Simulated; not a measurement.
# UCCSD/STO-3G run of PO (Phosphorus monoxide)

Aim: the vertical doublet–quartet gap of PO (Phosphorus monoxide) at UCCSD/STO-3G, from 2 runs. 

The calculation is run with an electronic-structure code.

48 further runs of the same task are left out: 7 that didn't finish, 41 set aside as unsound or not needed.

**Experimental background.**

Q: How long is the bond?
A: Ultraviolet spectroscopy gives an equilibrium length $r_e = 1.4759$ Å [6]. An older compiled distance is $147.4$ pm [5]. Another old value, $1.449$ Å [4], is too short: it disagrees with the rotational constant below, whereas $1.4759$ Å fits it.

Q: What is the rotational constant?
A: For $^{31}\mathrm{P}^{16}\mathrm{O}$ in its $X\,^2\Pi$ ground state, the compiled $B_e$ is $0.7337$ cm$^{-1}$ [1].

Q: How far is the ground state split?
A: The two components of $X\,^2\Pi$ lie $223.8$ cm$^{-1}$ apart, an old value read from the heads of electronic bands [8].

Q: How strongly does PO bind an electron?
A: Compiled electron affinities of the neutral radical are $1.092$ eV [3] and $1.11$ eV [2], the latter being the older value. Spin-orbit coupling lowers neutral PO by half the doublet splitting, so a calculation without it overestimates the affinity by roughly $0.01$ eV on this account.

Q: How strong is the bond?
A: The compiled bond energy is $141$ kcal/mol [7]. Zero-point vibration takes up roughly $2$ kcal/mol of the well depth, so a static calculation should give a larger figure than a dissociation energy counted from the lowest vibrational level.

Sources

[1] a printed reference work, on spectroscopic constants of diatomic molecules
[2] a printed reference work, on molecular dipole moments, polarizabilities and electron affinities
[3] a printed reference work, on electron affinities of atoms and small molecules
[4] a printed reference work, on dissociation energies and lengths of chemical bonds
[5] a printed reference work, on bond energies and lengths of gaseous monoxides
[6] a printed reference work, on gas-phase molecular structures of inorganic molecules
[7] a printed reference work, on lone pairs, electronegativity and diatomic bond energies
[8] a printed reference work, on spectroscopic constants of diatomic molecules

This is context; the session makes no direct comparison.

## (1) The molecule

PO: 2 atoms, total charge 0, spin state doublet. SMILES: `O=[P]`. The coordinates come from a GFN2-xTB relaxation.

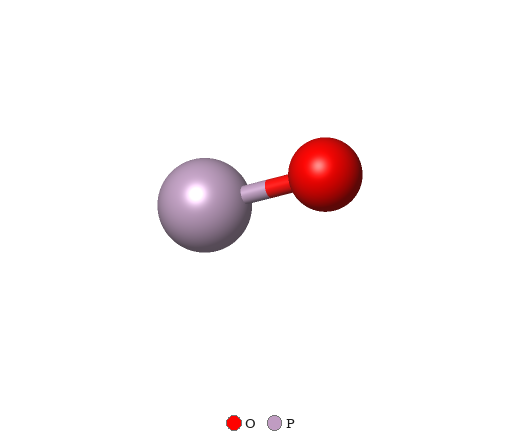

Viewed from a chosen angle; oxygen red, phosphorus pink.

## (2) A single-point energy at UCCSD/STO-3G

The input, job.yaml:

```yaml
crystal:
  periodic: [false, false, false]
  atoms:
    - symbol: O
      position_ang: [0.000000, 0.000000, 0.000000]
    - symbol: P
      position_ang: [0.000000, 0.000000, 1.455090]
basis:
  gaussian:
    orbitals: STO-3G
magnetization:
  spin_polarized: true
  initial_magnetization: 1
correlation:
  method: ccsd
  frozen_orbitals: {O: 1, P: 5}
accuracy: high
scf:
  omitted_lower_state_checks: [cluster_reference, increment]
```

Launch:

```sh
$ dft run job.yaml --threads 1 --pin off --max-ram 2610MiB --events-out events.jsonl --progress --plain --runs-dir runs
```

Standard output:

```text
Warning: RAYON_NUM_THREADS=1 ignored (pool sized by the plan → 1); use --threads N
Functional definition: HF
  name "HF"
  exchange = exact_x
  correlation = 0
these checks for a lower state are left out or cut short: cluster_reference, increment
224 factors; integrals over basis functions are off by at most 1.2e-8 eV
mean field evaluation 1: about -11172.7565 eV, gradient 1.7e1 eV
mean field evaluation 2: about -11172.7901 eV, gradient 1.7e1 eV
mean field evaluation 4: about -11175.0202 eV, gradient 1.1e0 eV
mean field evaluation 8: about -11175.0330 eV, gradient 6.6e-2 eV
mean field evaluation 16: about -11175.0883 eV, gradient 1.5e0 eV
mean field evaluation 32: about -11175.4861 eV, gradient 3.5e-2 eV
mean field evaluation 64: about -11174.9574 eV, gradient 7.7e-1 eV
mean field evaluation 96: about -11174.9953 eV, gradient 2.2e0 eV
mean field evaluation 128: about -11174.9562 eV, gradient 2.4e0 eV
mean field evaluation 160: about -11175.1148 eV, gradient 8.2e-1 eV
mean field -11175.48610532 eV, -410.6915393539 hartree, gradient 2.4e-8 eV, S^2 1.262237; 8 other end points of the search recorded, 0 dependent functions left out
6 core orbitals not correlated: weight in the atoms' cores, before any rotation towards them, 1.000 or more for the frozen orbitals, at most 0.000 for the correlated occupied ones
reference -11175.48610532 eV, -410.6915393539 hartree; 6, 5 occupied and 2, 3 virtual orbitals, 224 factors
second order -1.44763435 eV of doubles, -0.00000000 eV of singles
cycle   1  -1.67542326 eV  change   -2.3e-1 eV  update   1.0e-1
cycle   2  -2.14203525 eV  change   -4.7e-1 eV  update   7.6e-2
cycle   3  -2.85068907 eV  change   -7.1e-1 eV  update   5.4e-2
cycle   4  -2.71741855 eV  change    1.3e-1 eV  update   2.0e-2
cycle   5  -2.82293917 eV  change   -1.1e-1 eV  update   1.0e-2
cycle   6  -2.84108258 eV  change   -1.8e-2 eV  update   5.6e-3
cycle   7  -2.83939993 eV  change    1.7e-3 eV  update   2.9e-3
cycle   8  -2.85511479 eV  change   -1.6e-2 eV  update   1.6e-3
cycle   9  -2.84914369 eV  change    6.0e-3 eV  update   7.8e-4
cycle  10  -2.85004213 eV  change   -9.0e-4 eV  update   3.0e-4
cycle  11  -2.84958627 eV  change    4.6e-4 eV  update   8.6e-5
cycle  12  -2.84967762 eV  change   -9.1e-5 eV  update   2.6e-5
cycle  13  -2.84964104 eV  change    3.7e-5 eV  update   8.9e-6
cycle  14  -2.84964188 eV  change   -8.4e-7 eV  update   3.3e-6
cycle  15  -2.84964657 eV  change   -4.7e-6 eV  update   1.8e-6
cycle  16  -2.84964564 eV  change    9.4e-7 eV  update   7.6e-7
cycle  17  -2.84964540 eV  change    2.4e-7 eV  update   1.9e-7
cycle  18  -2.84964538 eV  change    1.5e-8 eV  update   7.6e-8
cycle  19  -2.84964521 eV  change    1.7e-7 eV  update   3.6e-8
cycle  20  -2.84964436 eV  change    8.5e-7 eV  update   2.7e-7
cycle  21  -2.84964360 eV  change    7.5e-7 eV  update   1.6e-7
cycle  22  -2.84964306 eV  change    5.4e-7 eV  update   9.5e-8
cycle  23  -2.84964279 eV  change    2.7e-7 eV  update   5.3e-8
cycle  24  -2.84964272 eV  change    7.4e-8 eV  update   3.0e-8
cycle  25  -2.84964268 eV  change    3.8e-8 eV  update   1.5e-8
cycle  26  -2.84964270 eV  change   -2.2e-8 eV  update   8.0e-9
cycle  27  -2.84964272 eV  change   -1.5e-8 eV  update   4.2e-9
cycle  28  -2.84964273 eV  change   -8.7e-9 eV  update   1.5e-9
cycle  29  -2.84964273 eV  change  -9.7e-10 eV  update  3.2e-10
cycle  30  -2.84964273 eV  change  -2.7e-10 eV  update  1.0e-10
Total energy: -11178.33574805 eV, -410.7962617926 hartree
Checks for a lower state left out: cluster_reference, increment
```

It took 0.46 s on 1 thread of Intel Xeon Platinum 8375C at 2.90GHz (Ice Lake), shared host.

## (3) The quartet, same level

The input, input.yaml:

```yaml
crystal:
  periodic: [false, false, false]
  atoms:
    - {symbol: O, position_ang: [0.000000, 0.000000, 0.000000]}
    - {symbol: P, position_ang: [0.000000, 0.000000, 1.455090]}
basis:
  gaussian:
    orbitals: STO-3G
magnetization:
  spin_polarized: true
  initial_magnetization: 3
correlation:
  method: ccsd
  frozen_orbitals: {O: 1, P: 5}
accuracy: high
scf:
  omitted_lower_state_checks: [cluster_reference, increment]
```

Launch:

```sh
$ dft run input.yaml --threads 1 --pin off --max-ram 2610MiB --events-out events.jsonl --progress --plain --runs-dir runs
```

Standard output:

```text
Warning: RAYON_NUM_THREADS=1 ignored (pool sized by the plan → 1); use --threads N
Functional definition: HF
  name "HF"
  exchange = exact_x
  correlation = 0
these checks for a lower state are left out or cut short: cluster_reference, increment
224 factors; integrals over basis functions are off by at most 1.2e-8 eV
mean field evaluation 1: about -11170.9511 eV, gradient 6.1e0 eV
mean field evaluation 2: about -11171.0043 eV, gradient 6.1e0 eV
mean field evaluation 4: about -11171.4999 eV, gradient 1.7e0 eV
mean field evaluation 8: about -11171.6921 eV, gradient 8.3e-4 eV
mean field evaluation 16: about -11171.8187 eV, gradient 9.2e-1 eV
mean field evaluation 32: about -11170.9511 eV, gradient 6.1e0 eV
mean field evaluation 64: about -11173.0805 eV, gradient 1.2e0 eV
mean field -11173.09108317 eV, -410.6035239135 hartree, gradient 4.2e-8 eV, S^2 3.758622; 9 other end points of the search recorded, 0 dependent functions left out
6 core orbitals not correlated: weight in the atoms' cores, before any rotation towards them, 1.000 or more for the frozen orbitals, at most 0.000 for the correlated occupied ones
reference -11173.09108317 eV, -410.6035239135 hartree; 7, 4 occupied and 1, 4 virtual orbitals, 224 factors
second order -0.55139109 eV of doubles, -0.00000000 eV of singles
cycle   1  -0.67881391 eV  change   -1.3e-1 eV  update   3.7e-2
cycle   2  -0.76644335 eV  change   -8.8e-2 eV  update   1.8e-2
cycle   3  -0.77059465 eV  change   -4.2e-3 eV  update   5.0e-3
cycle   4  -0.77381203 eV  change   -3.2e-3 eV  update   1.8e-3
cycle   5  -0.77326204 eV  change    5.5e-4 eV  update   7.4e-4
cycle   6  -0.77404606 eV  change   -7.8e-4 eV  update   2.3e-4
cycle   7  -0.77382336 eV  change    2.2e-4 eV  update   5.3e-5
cycle   8  -0.77391263 eV  change   -8.9e-5 eV  update   1.6e-5
cycle   9  -0.77388971 eV  change    2.3e-5 eV  update   5.5e-6
cycle  10  -0.77389522 eV  change   -5.5e-6 eV  update   2.0e-6
cycle  11  -0.77389493 eV  change    2.9e-7 eV  update   6.1e-7
cycle  12  -0.77389493 eV  change    3.4e-9 eV  update   1.4e-7
cycle  13  -0.77389494 eV  change   -7.1e-9 eV  update   5.7e-8
cycle  14  -0.77389490 eV  change    3.8e-8 eV  update   1.7e-8
cycle  15  -0.77389492 eV  change   -2.1e-8 eV  update   9.5e-9
cycle  16  -0.77389475 eV  change    1.7e-7 eV  update   3.5e-8
cycle  17  -0.77389469 eV  change    6.8e-8 eV  update   1.4e-8
cycle  18  -0.77389469 eV  change   -1.9e-9 eV  update   3.6e-9
cycle  19  -0.77389469 eV  change   -1.4e-9 eV  update   1.6e-9
cycle  20  -0.77389469 eV  change   9.0e-10 eV  update  7.9e-10
Total energy: -11173.86497786 eV, -410.6319640188 hartree
Checks for a lower state left out: cluster_reference, increment
```

Wall time 0.22 s (1 thread of Intel Xeon Platinum 8375C at 2.90GHz (Ice Lake), shared host).

## (4) Results

Level: UCCSD/STO-3G, 6 core orbitals frozen.

| quantity | value |
| --- | --- |
| doublet: total energy | -410.79626 Eh |
| doublet: correlation energy (6 core orbitals frozen) | -104.7 mEh |
| doublet: ⟨S²⟩ of the reference determinant | 1.262 |
| doublet: T1 diagnostic | 0.100 |
| quartet: total energy | -410.63196 Eh |
| quartet: correlation energy (6 core orbitals frozen) | -28.4 mEh |
| quartet: ⟨S²⟩ of the reference determinant | 3.759 |
| quartet: T1 diagnostic | 0.012 |
| vertical energy of the quartet above the doublet | 4.471 eV |

In words: At this shape the quartet lies 4.47 eV (103 kcal/mol) above the doublet. In a minimal basis such a difference can be off by several eV, whatever the method. ⟨S²⟩ (doublet) is 1.26 where a pure doublet has 0.75: the reference is spin-contaminated. The T1 diagnostic (doublet) of 0.100 is above the customary mark for such species, so a single reference may not serve.
